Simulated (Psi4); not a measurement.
# InCl (SMILES [Cl][In]) at HSE06/def2-TZVPPD (core potential)

What is the vertical ionisation energy of InCl at HSE06/def2-TZVPPD (core potential)? Input form: a QCSchema input.

Program for the calculation: Psi4 1.11.

2 further runs of the same task are left out: 2 set aside as unsound or not needed.

**Experimental background.**

These values, all taken from reference works, describe free InCl in the gas phase, not solid indium(I) chloride. In the ¹Σ ground state the bond length is 2.4012 Å [4]. Microwave spectroscopy gives Bₑ = 0.1090580 cm⁻¹ for ¹¹⁵In³⁵Cl in the X ¹Σ⁺ state [3], which corresponds to the same bond length. The harmonic wavenumber ωₑ of that state, from electronic band spectra, is 317.4 cm⁻¹ [3], to be compared with a computed harmonic value. In the excited A ³Π₀⁺ state the bond is shorter and stiffer: band spectra give rₑ = 2.333 Å, Bₑ = 0.1155 cm⁻¹ and ωₑ = 340.3 cm⁻¹ [3].

The dissociation energy D₀ of ¹¹⁵In³⁵Cl is given as 428 kJ/mol [1] and, from thermochemical data with spectroscopic evidence, as 4.44 eV [3], which is the same energy in other units. Another compilation gives 435 kJ/mol for the bond strength [2]. The difference of 7 kJ/mol is smaller than the effect of spin-orbit coupling, which lowers the separated atoms, chiefly indium, more than the molecule. A calculation that omits it overestimates the dissociation energy by roughly 20 kJ/mol (0.2 eV), before any other error.

The first ionisation energy is listed as 9.51 eV, a value that its source marks as less certain [6], while photoelectron spectroscopy gives a vertical value of 9.75 eV [3]. The latter is the one to set beside an energy difference computed at the geometry of the neutral molecule. In the ultraviolet, molecular absorption spectrometry uses a wavelength of 267.2 nm [5].

Microwave spectroscopy gives nuclear quadrupole coupling constants e²Qq of −657 MHz at indium and −13.7 MHz at chlorine [7]. A second compilation lists 657.48 MHz for ¹¹⁵In [8], which matches the microwave result in magnitude but not in sign, and is best read as a magnitude. The chlorine coupling is far weaker than in a free chlorine atom, as expected for a strongly ionic bond.

Sources

[1] a printed reference work, on Group 13 diatomic hydrides and halides
[2] a printed reference work, on melting points, boiling points and bond dissociation energies
[3] a printed reference work, on spectroscopic constants of diatomic indium halides
[4] a printed reference work, on bond properties of heteronuclear diatomic molecules
[5] a printed reference work, on molecular absorption spectrometry of diatomic metal halides
[6] a printed reference work, on gas-phase ionization energies and ion thermochemistry of chlorine compounds
[7] a printed reference work, on nuclear quadrupole coupling in group III compounds
[8] a printed reference work, on nuclear quadrupole resonance data for metal compounds

This is context; the session makes no direct comparison.

### Step 1. The molecule

InCl has 2 atoms, charge 0, and is taken as a singlet. As SMILES, `[Cl][In]`. Geometry: relaxed at PBE0-D4/def2-TZVP.

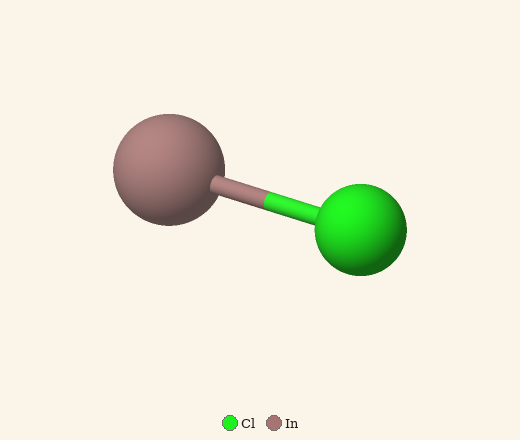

Viewed from a chosen angle; chlorine green, indium brown.

### Step 2. Energy and forces at HSE06/def2-TZVPPD (core potential)

job.json

```json
{
  "schema_name": "qcschema_input",
  "schema_version": 1,
  "molecule": {
    "schema_name": "qcschema_molecule",
    "schema_version": 2,
    "symbols": ["Cl", "In"],
    "geometry": [0.0, 0.0, -0.02632388, 0.0, 0.0, 4.53456791],
    "molecular_charge": 0,
    "molecular_multiplicity": 1,
    "fix_symmetry": "c1",
    "fix_com": true,
    "fix_orientation": true
  },
  "driver": "gradient",
  "model": {
    "method": "hse06",
    "basis": "def2-TZVPPD"
  },
  "keywords": {
    "reference": "rks",
    "puream": true,
    "e_convergence": 1e-09,
    "d_convergence": 1e-08,
    "scf_type": "pk",
    "dft_radial_points": 99,
    "dft_spherical_points": 590
  }
}
```

The run is started by

```console
$ psi4 --qcschema job.json -n 1 --memory 2200MB
```

stdout, cut to the lines that bear on the results:

```text
[...]
    !!!  WARNING: ECP capability is in beta. Please check occupations closely.  !!!
[...]
  Running in c1 symmetry.
[...]
  Nuclear repulsion =   78.274165763533730
[...]
  Multiplicity = 1
[...]
  Nalpha       = 19
  Nbeta        = 19
[...]
    Number of basis functions: 107
[...]
   @RKS iter   1:  -650.11472476325343   -7.26534e-01   6.28808e-03 ADIIS/DIIS
[...]
   @RKS iter  11:  -650.29813454265604   -3.63798e-12   4.06689e-09 DIIS
[...]
    Orbital Energies [Eh]
    ---------------------
    Doubly Occupied:
       1A   -101.644890     2A     -9.463512     3A     -7.191547
       4A     -7.189585     5A     -7.189585     6A     -4.710532
       7A     -3.105703     8A     -3.105703     9A     -3.098774
      10A     -0.796581    11A     -0.776116    12A     -0.776116
      13A     -0.770379    14A     -0.770379    15A     -0.742577
      16A     -0.380932    17A     -0.291075    18A     -0.291075
      19A     -0.255328
[...]
  @RKS Final Energy:  -650.29813454265604
   => Energetics <=
    Nuclear Repulsion Energy =             78.2741657635337305
    One-Electron Energy =               -1127.4759217007551797
    Two-Electron Energy =                 433.5085390857450420
    DFT Exchange-Correlation Energy =     -34.6049176911797431
    Empirical Dispersion Energy =           0.0000000000000000
    VV10 Nonlocal Energy =                  0.0000000000000000
    Total Energy =                       -650.2981345426560438
[...]
 Multipole Moments:
 ------------------------------------------------------------------------------------
     Multipole            Electronic (a.u.)      Nuclear  (a.u.)        Total (a.u.)
 ------------------------------------------------------------------------------------
 L = 1.  Multiply by 2.5417464519 to convert [e a0] to [Debye]
 Dipole X            :          0.0000000            0.0000000            0.0000000
 Dipole Y            :          0.0000000            0.0000000            0.0000000
 Dipole Z            :        -93.3863850           94.7784201            1.3920351
 Magnitude           :                                                    1.3920351
[...]
  -Total Gradient:
     Atom            X                  Y                   Z
    ------   -----------------  -----------------  -----------------
       1        0.000000000028     0.000000000036     0.000962352024
       2        0.000000001998     0.000000000474    -0.000994760529
[...]
```

The result, in JSON:

```text
{
 "driver": "gradient",
 "model": {
  "method": "hse06",
  "basis": "def2-TZVPPD"
 },
 "success": true,
 "return_result": [2.832911213702112e-11, 3.5757902192471395e-11, 0.0009623520243760286, 1.997568885807379e-09, 4.742573014885238e-10, -0.0009947605290710898],
 "properties": {
  "calcinfo_nbasis": 107,
  "calcinfo_nmo": 107,
  "calcinfo_nalpha": 19,
  "calcinfo_nbeta": 19,
  "calcinfo_natom": 2,
  "nuclear_repulsion_energy": 78.27416576353373,
  "return_energy": -650.298134542656,
  "return_gradient": [2.832911213702112e-11, 3.5757902192471395e-11, 0.0009623520243760286, 1.997568885807379e-09, 4.742573014885238e-10, -0.0009947605290710898],
  "scf_one_electron_energy": -1127.4759217007552,
  "scf_two_electron_energy": 433.50853908574504,
  "scf_xc_energy": -34.60491769117974,
  "scf_dipole_moment": [2.543383055090183e-09, 4.0755361014389086e-09, 1.3920351259282029],
  "scf_total_energy": -650.298134542656,
  "scf_total_gradient": [2.832911213702112e-11, 3.5757902192471395e-11, 0.0009623520243760286, 1.997568885807379e-09, 4.742573014885238e-10, -0.0009947605290710898],
  "scf_iterations": 11
 }
}
```

Wall time 42 s (1 thread of Intel Xeon Platinum 8259CL at 2.50GHz (Skylake/Cascade Lake), shared host); peak memory 0.87 GiB.

### Step 3. The doublet cation, same level

input.json

```json
{
 "schema_name": "qcschema_input",
 "schema_version": 1,
 "molecule": {
  "schema_name": "qcschema_molecule",
  "schema_version": 2,
  "symbols": ["Cl", "In"],
  "geometry": [0.0, 0.0, -0.02632388, 0.0, 0.0, 4.53456791],
  "molecular_charge": 1,
  "molecular_multiplicity": 2,
  "fix_symmetry": "c1",
  "fix_com": true,
  "fix_orientation": true
 },
 "driver": "gradient",
 "model": {
  "method": "hse06",
  "basis": "def2-TZVPPD"
 },
 "keywords": {
  "reference": "uks",
  "puream": true,
  "e_convergence": 1e-09,
  "d_convergence": 1e-08,
  "scf_type": "pk",
  "dft_radial_points": 99,
  "dft_spherical_points": 590,
  "maxiter": 100
 }
}
```

The run is started by

```console
$ psi4 --qcschema input.json -n 1 --memory 2200MB
```

stdout, cut to the lines that bear on the results:

```text
[...]
    !!!  WARNING: ECP capability is in beta. Please check occupations closely.  !!!
[...]
  Running in c1 symmetry.
[...]
  Nuclear repulsion =   78.274165763533730
[...]
  Multiplicity = 2
[...]
  Nalpha       = 19
  Nbeta        = 18
[...]
    Number of basis functions: 107
[...]
   @UKS iter   1:  -649.84701520549368   -4.58824e-01   5.10914e-03 DIIS/ADIIS
[...]
   @UKS iter  14:  -649.94848133296750    7.95808e-13   2.13883e-09 DIIS
[...]
   @S^2 Observed:                7.589110998E-01
[...]
  @UKS Final Energy:  -649.94848133296750
   => Energetics <=
    Nuclear Repulsion Energy =             78.2741657635337305
    One-Electron Energy =               -1117.2249491251750442
    Two-Electron Energy =                 423.3842879146570795
    DFT Exchange-Correlation Energy =     -34.3819858859832905
    Empirical Dispersion Energy =           0.0000000000000000
    VV10 Nonlocal Energy =                  0.0000000000000000
    Total Energy =                       -649.9484813329675035
[...]
 Multipole Moments:
 ------------------------------------------------------------------------------------
     Multipole            Electronic (a.u.)      Nuclear  (a.u.)        Total (a.u.)
 ------------------------------------------------------------------------------------
 L = 1.  Multiply by 2.5417464519 to convert [e a0] to [Debye]
 Dipole X            :          0.0000001            0.0000000            0.0000001
 Dipole Y            :          0.0000001            0.0000000            0.0000001
 Dipole Z            :        -90.1345285           94.7784201            4.6438917
 Magnitude           :                                                    4.6438917
[...]
  -Total Gradient:
     Atom            X                  Y                   Z
    ------   -----------------  -----------------  -----------------
       1       -0.000000002367    -0.000000003580    -0.016382308574
       2        0.000000002819     0.000000003084     0.016385898680
[...]
```

The result, in JSON:

```text
{
 "driver": "gradient",
 "model": {
  "method": "hse06",
  "basis": "def2-TZVPPD"
 },
 "success": true,
 "return_result": [-2.366533664337773e-09, -3.57969288913471e-09, -0.016382308573775345, 2.8193852935917882e-09, 3.083540363573322e-09, 0.016385898679781574],
 "properties": {
  "calcinfo_nbasis": 107,
  "calcinfo_nmo": 107,
  "calcinfo_nalpha": 19,
  "calcinfo_nbeta": 18,
  "calcinfo_natom": 2,
  "nuclear_repulsion_energy": 78.27416576353373,
  "return_energy": -649.9484813329675,
  "return_gradient": [-2.366533664337773e-09, -3.57969288913471e-09, -0.016382308573775345, 2.8193852935917882e-09, 3.083540363573322e-09, 0.016385898679781574],
  "scf_one_electron_energy": -1117.224949125175,
  "scf_two_electron_energy": 423.3842879146571,
  "scf_xc_energy": -34.38198588598329,
  "scf_dipole_moment": [1.0208196331542142e-07, 1.478129051793472e-07, 4.643891688961361],
  "scf_total_energy": -649.9484813329675,
  "scf_total_gradient": [-2.366533664337773e-09, -3.57969288913471e-09, -0.016382308573775345, 2.8193852935917882e-09, 3.083540363573322e-09, 0.016385898679781574],
  "scf_iterations": 14
 }
}
```

It took 51 s on 1 thread of Intel Xeon Platinum 8259CL at 2.50GHz (Skylake/Cascade Lake), shared host; peak memory 0.88 GiB.

### Step 4. Summary of results

Level: HSE06/def2-TZVPPD (core potential).

| quantity | value |
| --- | --- |
| singlet InCl: total energy | -650.29813 Eh |
| singlet InCl: dipole moment | 3.54 D |
| singlet InCl: HOMO energy | -6.95 eV |
| singlet InCl: LUMO energy | -2.23 eV |
| singlet InCl: HOMO–LUMO gap | 4.72 eV |
| singlet InCl: largest force on an atom | 0.051 eV/Å |
| doublet cation: total energy | -649.94848 Eh |
| doublet cation: HOMO energy (highest over α and β) | -14.30 eV |
| doublet cation: LUMO energy (lowest over α and β) | -12.08 eV |
| doublet cation: ⟨S²⟩ | 0.759 |
| doublet cation: largest force on an atom | 0.843 eV/Å |
| vertical ionisation energy (to the doublet cation) | 9.515 eV |

**Reading.** Removing an electron at fixed nuclei costs 9.51 eV (219 kcal/mol). −ε(HOMO) before ionisation, 6.95 eV, is 2.57 eV below this ionisation energy.
